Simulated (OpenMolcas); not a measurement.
# S2O (Disulfur monoxide): a chain of runs

Aim: a single-point energy (UHF/STO-3G), then a single-point energy (CASSCF(4,4)/STO-3G), then the energy (CASPT2(4,4)/STO-3G), then a single-point energy (SC-NEVPT2(4,4)/STO-3G), then the energy (MRCI(4,4)/STO-3G) of S2O (Disulfur monoxide). 

Program for the calculation: OpenMolcas 26.06.

5 further runs of the same task are left out: 1 for a known fault of the program, 4 that didn't finish.

**What is known from experiment.**

The species is the bent gas-phase molecule with the atom order S–S–O; all the values are compiled ones from reference works. Its geometry comes from infrared and microwave spectroscopy and is given under several definitions of structure, which treat zero-point vibration differently and so need not coincide. The S–O distance is 1.45621 ± 0.00013 Å as the equilibrium value r_e, 1.4554 ± 0.0003 Å in the mass-dependent structure r_m^ρ, 1.4586 ± 0.0019 Å in the substitution structure r_s and 1.457 ± 0.015 Å in the effective structure r_0 [4]. These span about 0.003 Å, and the gap of 0.0008 Å between r_e and r_m^ρ exceeds their combined uncertainties. For comparison with a computed energy minimum, r_e is the appropriate S–O distance, since the other three are not defined at the minimum. The S–S distance is 1.8840 ± 0.0002 Å (r_m^ρ), 1.8852 ± 0.0022 Å (r_s) and 1.887 ± 0.012 Å (r_0) [4], three values that agree within their uncertainties. Of these, r_m^ρ is designed to approximate the equilibrium distance most closely, but the S–O results show that it can depart from r_e by more than its quoted error. The S–S–O angle depends little on the definition: it is 117.876 ± 0.004° at equilibrium, 117.89 ± 0.01° for r_m^ρ, 117.91 ± 0.17° for r_s and 118.01 ± 0.43° for r_0 [4], while another compilation gives an r_0 angle of 118° [3].

The rotational constants from rotational spectroscopy, in the A-reduction, are A = 41915.44 MHz, B = 5059.1 MHz and C = 4507.16 MHz [6]. A second compilation lists A₀ = 1.398 cm⁻¹, B₀ = 0.169 cm⁻¹ and C₀ = 0.150 cm⁻¹ for the ground vibrational level [3], and the two sets agree after conversion of units, to the digits given. With B and C close together and A much larger, the molecule is a near-prolate asymmetric top. The total electric dipole moment is 1.47 D [5]. The first ionisation energy of the SSO isomer is 10.584 ± 0.005 eV [2]. The enthalpy of formation of the ideal gas from the elements at 0 K is −12.75 ± 0.25 kcal/mol [1]. This enthalpy includes the molecule's zero-point energy, roughly 3 kcal/mol, which has to be added to a static electronic energy, with the corresponding terms for the elements, before the two are compared.

Sources

[1] a printed reference work, on enthalpies of formation of small gas molecules
[2] a printed reference work, on ionisation energies of gas-phase atoms and small molecules
[3] a printed reference work, on rotational constants and geometry of small molecules
[4] a printed reference work, on Structures of small inorganic molecules from spectroscopy
[5] a printed reference work, on electric dipole moments of small molecules
[6] a printed reference work, on rotational and centrifugal distortion constants of asymmetric rotors

This is context; the session makes no direct comparison.

## Step 1: The system as given

The species is S2O (3 atoms), meant as a singlet with charge 0. SMILES: `O=S=S`. The S2–S3 distance was set to 3.760 Å, away from the relaxed value. At this shape a bond of the SMILES string is far longer than usual.

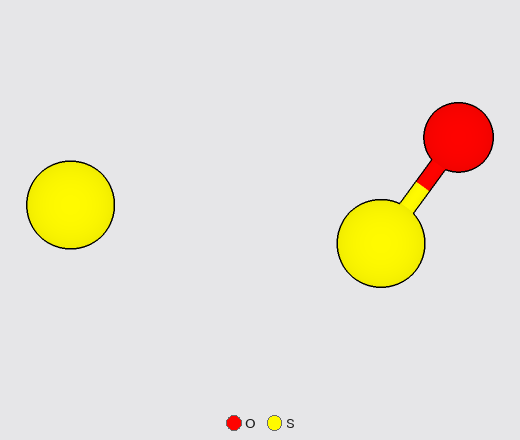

Viewed from a chosen angle; oxygen red, sulfur yellow.

## Step 2: The energy at UHF/STO-3G (run 1)

step1.inp reads:

```
&GATEWAY
 BasLib = $CurrDir
 Coord
 3
 bohr
 O      3.70661842     3.77378874     2.42679196
 S      3.85305330     1.11016308     1.77629153
 S     -1.85333000    -1.88691043    -1.21341204
 Basis = STO-3G
 Group = NoSym

&SEWARD

&SCF
 UHF
 Scramble = 0.25
 PrOrbitals = 1 1
```

The basis set STO-3G is read from a file made from the Basis Set Exchange's data (not shown).

Launch:

```console
export MOLCAS_MEM=1860
pymolcas step1.inp > step1.log
```

Log:

```text
--- Start Module: gateway ---
[...]
--- Stop Module: gateway /rc=_RC_ALL_IS_WELL_ ---
[...]
--- Start Module: seward ---
[...]
      Basis functions           23
--- Stop Module: seward /rc=_RC_ALL_IS_WELL_ ---
[...]
--- Start Module: scf ---
[...]
       Convergence after  44 Iterations
[...]
::    Total SCF energy                               -860.0800572054
[...]
      Total spin, S                                     1.0009918817
[...]
      Total electronic charge=   40.000000
      Total            charge=   -0.000000
[...]
      Dipole Moment (debye):
      Origin of the operator (angstrom)=    0.8157    0.2352    0.3761
                   X=  4.0337E-02               Y= -6.2845E-01               Z= -1.5220E-01           Total=  6.4787E-01
      Quadrupole Moment (debye*angstrom):
[...]
--- Stop Module: scf /rc=_RC_ALL_IS_WELL_ ---
[...]
```

Wall time 4.5 s (1 thread of Arm Neoverse V2, shared host); peak memory 0.37 GiB.

## Step 3: A single-point energy at CASSCF(4,4)/STO-3G (run 2)

step2.input reads:

```
&GATEWAY
 BasLib = $CurrDir
 Coord
 3
 bohr
 O      3.70661842     3.77378874     2.42679196
 S      3.85305330     1.11016308     1.77629153
 S     -1.85333000    -1.88691043    -1.21341204
 Basis = STO-3G
 Group = NoSym

&SEWARD

&RASSCF
 FileOrb = $CurrDir/step1.UnaOrb
 Spin = 1
 Nactel = 4 0 0
 Inactive = 18
 Ras2 = 4
 OrbListing = Nothing
 OrbAppear = Compact
```

The basis set STO-3G is read from a file made from the Basis Set Exchange's data (not shown).

Launch:

```console
export MOLCAS_MEM=1860
pymolcas step2.input > step2.log
```

Log:

```text
--- Start Module: gateway ---
[...]
--- Stop Module: gateway /rc=_RC_ALL_IS_WELL_ ---
--- Start Module: seward ---
[...]
      Basis functions           23
--- Stop Module: seward /rc=_RC_ALL_IS_WELL_ ---
--- Start Module: rasscf ---
[...]
      Number of active orbitals                  4
[...]
      Spin quantum number                      0.0
[...]
      Active orbitals                            4
[...]
      Number of CSFs                            20
[...]
      Number of root(s) required                 1
[...]
      Convergence after 51 iterations
[...]
      printout of CI-coefficients larger than  0.05 for root  1
      energy=    -860.079018
      conf/sym  1111     Coeff  Weight
             1  2200   0.45150 0.20386
             6  2020  -0.44866 0.20130
            10  udud   0.43117 0.18590
            14  0202  -0.41775 0.17452
            15  uudd  -0.24870 0.06185
            20  0022   0.41542 0.17258
      Natural orbitals and occupation numbers for root  1
      sym 1:   1.058057   1.004499   0.995501   0.941943
      ************************************************************************************************************************
      *                                                    Final results                                                     *
[...]
::    RASSCF root number  1 Total energy:   -860.07901780
[...]
      Total electronic charge=   40.000000
      Total            charge=   -0.000000
[...]
      Dipole Moment (debye):
      Origin of the operator (angstrom)=    0.8157    0.2352    0.3761
                   X=  3.7009E-02               Y= -6.6256E-01               Z= -1.6293E-01           Total=  6.8330E-01
      Quadrupole Moment (debye*angstrom):
[...]
--- Stop Module: rasscf /rc=_RC_ALL_IS_WELL_ ---
[...]
```

Run time: 3 s. Hardware: 1 thread of Arm Neoverse V2, shared host; peak memory 0.37 GiB.

## Step 4: A single-point energy at CASPT2(4,4)/STO-3G (run 3)

step3.input reads:

```
* OS2 CASPT2
&GATEWAY
BasLib = $CurrDir
Coord
3
bohr
O      3.70661842     3.77378874     2.42679196
S      3.85305330     1.11016308     1.77629153
S     -1.85333000    -1.88691043    -1.21341204
Basis = STO-3G
Group = NoSym
&SEWARD
&RASSCF
FileOrb = $CurrDir/step2.RasOrb
Spin = 1
Nactel = 4 0 0
Inactive = 18
Ras2 = 4
OrbListing = Nothing
OrbAppear = Compact
&CASPT2
Imaginary = 0.1
Frozen = 11
```

The basis set STO-3G is read from a file made from the Basis Set Exchange's data (not shown).

Launch:

```console
export MOLCAS_MEM=1860
pymolcas step3.input > step3.log
```

Log:

```text
--- Start Module: gateway ---

                                              &GATEWAY

                       available to each process: 1.9 GB of memory, 1 thread

 Basis Set     1 Label: O.STO-3G
 Basis set is read from library:.
 basistype.tbl is not found

 Basis Set     2 Label: S.STO-3G
 Basis set is read from library:.
 basistype.tbl is not found

++    Symmetry information:
      ---------------------

                    Character Table for C1

[... 200 lines left out ...]
      Note: transformation to natural orbitals
[... 12 lines left out ...]
      Natural orbitals and occupation numbers for root  1
[... 20 lines left out ...]
      Final state energy(ies):
[... 45 lines left out ...]
      Natural orbitals for root   1 are written to the RASORB.1 file
[... 72 lines left out ...]
 Compute H0 matrices for state    1
[... 4 lines left out ...]
********************************************************************************
  CASPT2 EQUATION SOLUTION
--------------------------------------------------------------------------------
 Invalid disk address                    -8
 I/O error in DaFile_checkarg
 Unit =                    45

--- Stop Module: caspt2 /rc=-6 ---

.########################.
.# Non-zero return code #.
.########################.

    Timing: Wall=3.76 User=0.97 System=0.37
```

Wall time 4.2 s (1 thread of Arm Neoverse V2, shared host); peak memory 0.37 GiB.

The job broke off with an error.

## Step 5: The energy at SC-NEVPT2(4,4)/STO-3G (run 4)

step4.input reads:

```
&GATEWAY
BasLib
$CurrDir
Coord
3
bohr
O      3.70661842     3.77378874     2.42679196
S      3.85305330     1.11016308     1.77629153
S     -1.85333000    -1.88691043    -1.21341204
Basis
STO-3G
Group
NoSym
&SEWARD
&RASSCF
FileOrb
$CurrDir/step2.RasOrb
Spin
1
Nactel
4 0 0
Inactive
18
Ras2
4
OrbListing
Nothing
OrbAppear
Compact
&CASPT2
SC-NEVPT2
Frozen
11
```

The basis set STO-3G is read from a file made from the Basis Set Exchange's data (not shown).

Launch:

```console
export MOLCAS_MEM=1860
pymolcas step4.input > step4.log
```

Log:

```text
--- Start Module: gateway ---
[...]
--- Stop Module: gateway /rc=_RC_ALL_IS_WELL_ ---
[...]
      Basis functions           23
[...]
      Number of active orbitals                  4
[...]
      Spin quantum number                      0.0
[...]
      Active orbitals                            4
[...]
      Number of CSFs                            20
[...]
      Number of root(s) required                 1
[...]
      Convergence after  4 iterations
[...]
      printout of CI-coefficients larger than  0.05 for root  1
      energy=    -860.079018
      conf/sym  1111     Coeff  Weight
             1  2200   0.45150 0.20386
             6  2020  -0.44866 0.20130
            10  udud   0.43117 0.18590
            14  0202  -0.41775 0.17452
            15  uudd  -0.24870 0.06185
            20  0022   0.41542 0.17258
      Natural orbitals and occupation numbers for root  1
      sym 1:   1.058058   1.004500   0.995500   0.941942
      ************************************************************************************************************************
      *                                                    Final results                                                     *
[...]
::    RASSCF root number  1 Total energy:   -860.07901781
[...]
      Total electronic charge=   40.000000
      Total            charge=   -0.000000
[...]
      Dipole Moment (debye):
      Origin of the operator (angstrom)=    0.8157    0.2352    0.3761
                   X=  3.7046E-02               Y= -6.6253E-01               Z= -1.6288E-01           Total=  6.8326E-01
      Quadrupole Moment (debye*angstrom):
[...]
      E2 (Variational):          -0.0586590727
[...]
      E2 (Variational):          -0.0586566645
      Total energy:            -860.1376744712
[...]
      Reference weight:           0.97080
[...]
::    SC-NEVPT2 Root  1     Total energy:   -860.13767447
[...]
```

Wall time 3.3 s (1 thread of Arm Neoverse V2, shared host); peak memory 0.37 GiB.

## Step 6: A single-point energy at MRCI(4,4)/STO-3G (run 5)

step5.inp reads:

```
>>> EXPORT MOLCAS_PRINT=2

&gateway
 baslib=$CurrDir
 coord
 3
 bohr
 O      3.70661842     3.77378874     2.42679196
 S      3.85305330     1.11016308     1.77629153
 S     -1.85333000    -1.88691043    -1.21341204
 basis=STO-3G
 group=NoSym

&seward

&rasscf
 fileorb=$CurrDir/step2.RasOrb
 spin=1
 nactel=4 0 0
 inactive=18
 ras2=4
 orblisting=Nothing
 orbappear=Compact

&motra
 lumorb
 frozen=11

&guga
 electrons=18
 spin=1
 inactive=7
 active=4
 ciall=1

&mrci
 sdci
```

The basis set STO-3G is read from a file made from the Basis Set Exchange's data (not shown).

Launch:

```console
export MOLCAS_MEM=1860
pymolcas step5.inp > step5.log
```

Log:

```text
--- Start Module: gateway ---
[...]
      Basis functions           23
[...]
      Number of active orbitals                  4
[...]
      Spin quantum number                      0.0
[...]
      Active orbitals                            4
[...]
      Number of CSFs                            20
[...]
      Number of root(s) required                 1
[...]
      Convergence after  4 iterations
[...]
      printout of CI-coefficients larger than  0.05 for root  1
      energy=    -860.079018
      conf/sym  1111     Coeff  Weight
             1  2200   0.45150 0.20386
             6  2020  -0.44866 0.20130
            10  udud   0.43117 0.18590
            14  0202  -0.41775 0.17452
            15  uudd  -0.24870 0.06185
            20  0022   0.41542 0.17258
      Natural orbitals and occupation numbers for root  1
      sym 1:   1.058058   1.004500   0.995500   0.941942
      ************************************************************************************************************************
      *                                                    Final results                                                     *
[...]
::    RASSCF root number  1 Total energy:   -860.07901781
[...]
      Dipole Moment (debye):
      Origin of the operator (angstrom)=    0.8157    0.2352    0.3761
                   X=  3.7046E-02               Y= -6.6253E-01               Z= -1.6288E-01           Total=  6.8326E-01
      Quadrupole Moment (debye*angstrom):
[...]
--- Start Module: guga ---
[...]
       (But an ACPF correction will be computed)
       USE THE DEFAULT ACPF G-VALUE GFAC=  0.11111111111111110
[...]
                      CI ENERGY:  -860.16165805
[...]
                ACPF CORRECTION:    -0.00804524
[...]
     ACPF CORRECTION:     -0.00804524
[...]
  CI State   1     Total energy:   -860.16165805     QDav:     -0.00916239     QACPF:     -0.00804524
[...]
```

Run time: 5.4 s. Hardware: 1 thread of Arm Neoverse V2, shared host; peak memory 0.37 GiB.

## Step 7: What came out

| quantity | value |
| --- | --- |
| run 1, UHF/STO-3G: total energy | -860.08006 Eh |
| run 1, UHF/STO-3G: dipole moment | 0.65 D |
| run 1, UHF/STO-3G: HOMO energy | -5.66 eV |
| run 1, UHF/STO-3G: LUMO energy | 6.90 eV |
| run 1, UHF/STO-3G: HOMO–LUMO gap | 12.57 eV |
| run 1, UHF/STO-3G: ⟨S²⟩ | 2.003 |
| run 2, CASSCF(4,4)/STO-3G: total energy | -860.07902 Eh |
| run 2, CASSCF(4,4)/STO-3G: dipole moment (CASSCF density) | 0.68 D |
| run 4, SC-NEVPT2(4,4)/STO-3G: total energy | -860.13767 Eh |
| run 4, SC-NEVPT2(4,4)/STO-3G: dipole moment (CASSCF density) | 0.68 D |
| run 5, MRCI(4,4)/STO-3G: total energy | -860.16166 Eh |
| run 5, MRCI(4,4)/STO-3G: dipole moment (CASSCF density) | 0.68 D |
| run 3, CASPT2(4,4)/STO-3G | no result (crashed) |

In words: ⟨S²⟩ (run 1, UHF/STO-3G) is 2.00 where a pure singlet has 0.00: the reference is spin-contaminated. The run (run 1, UHF/STO-3G) may have ended on a state above the lowest. Mulliken charges (run 4, SC-NEVPT2(4,4)/STO-3G) of the CASSCF density run from -0.26 on O1 to +0.26 on S2; they depend strongly on the basis. 1 of the 5 runs did not end normally.
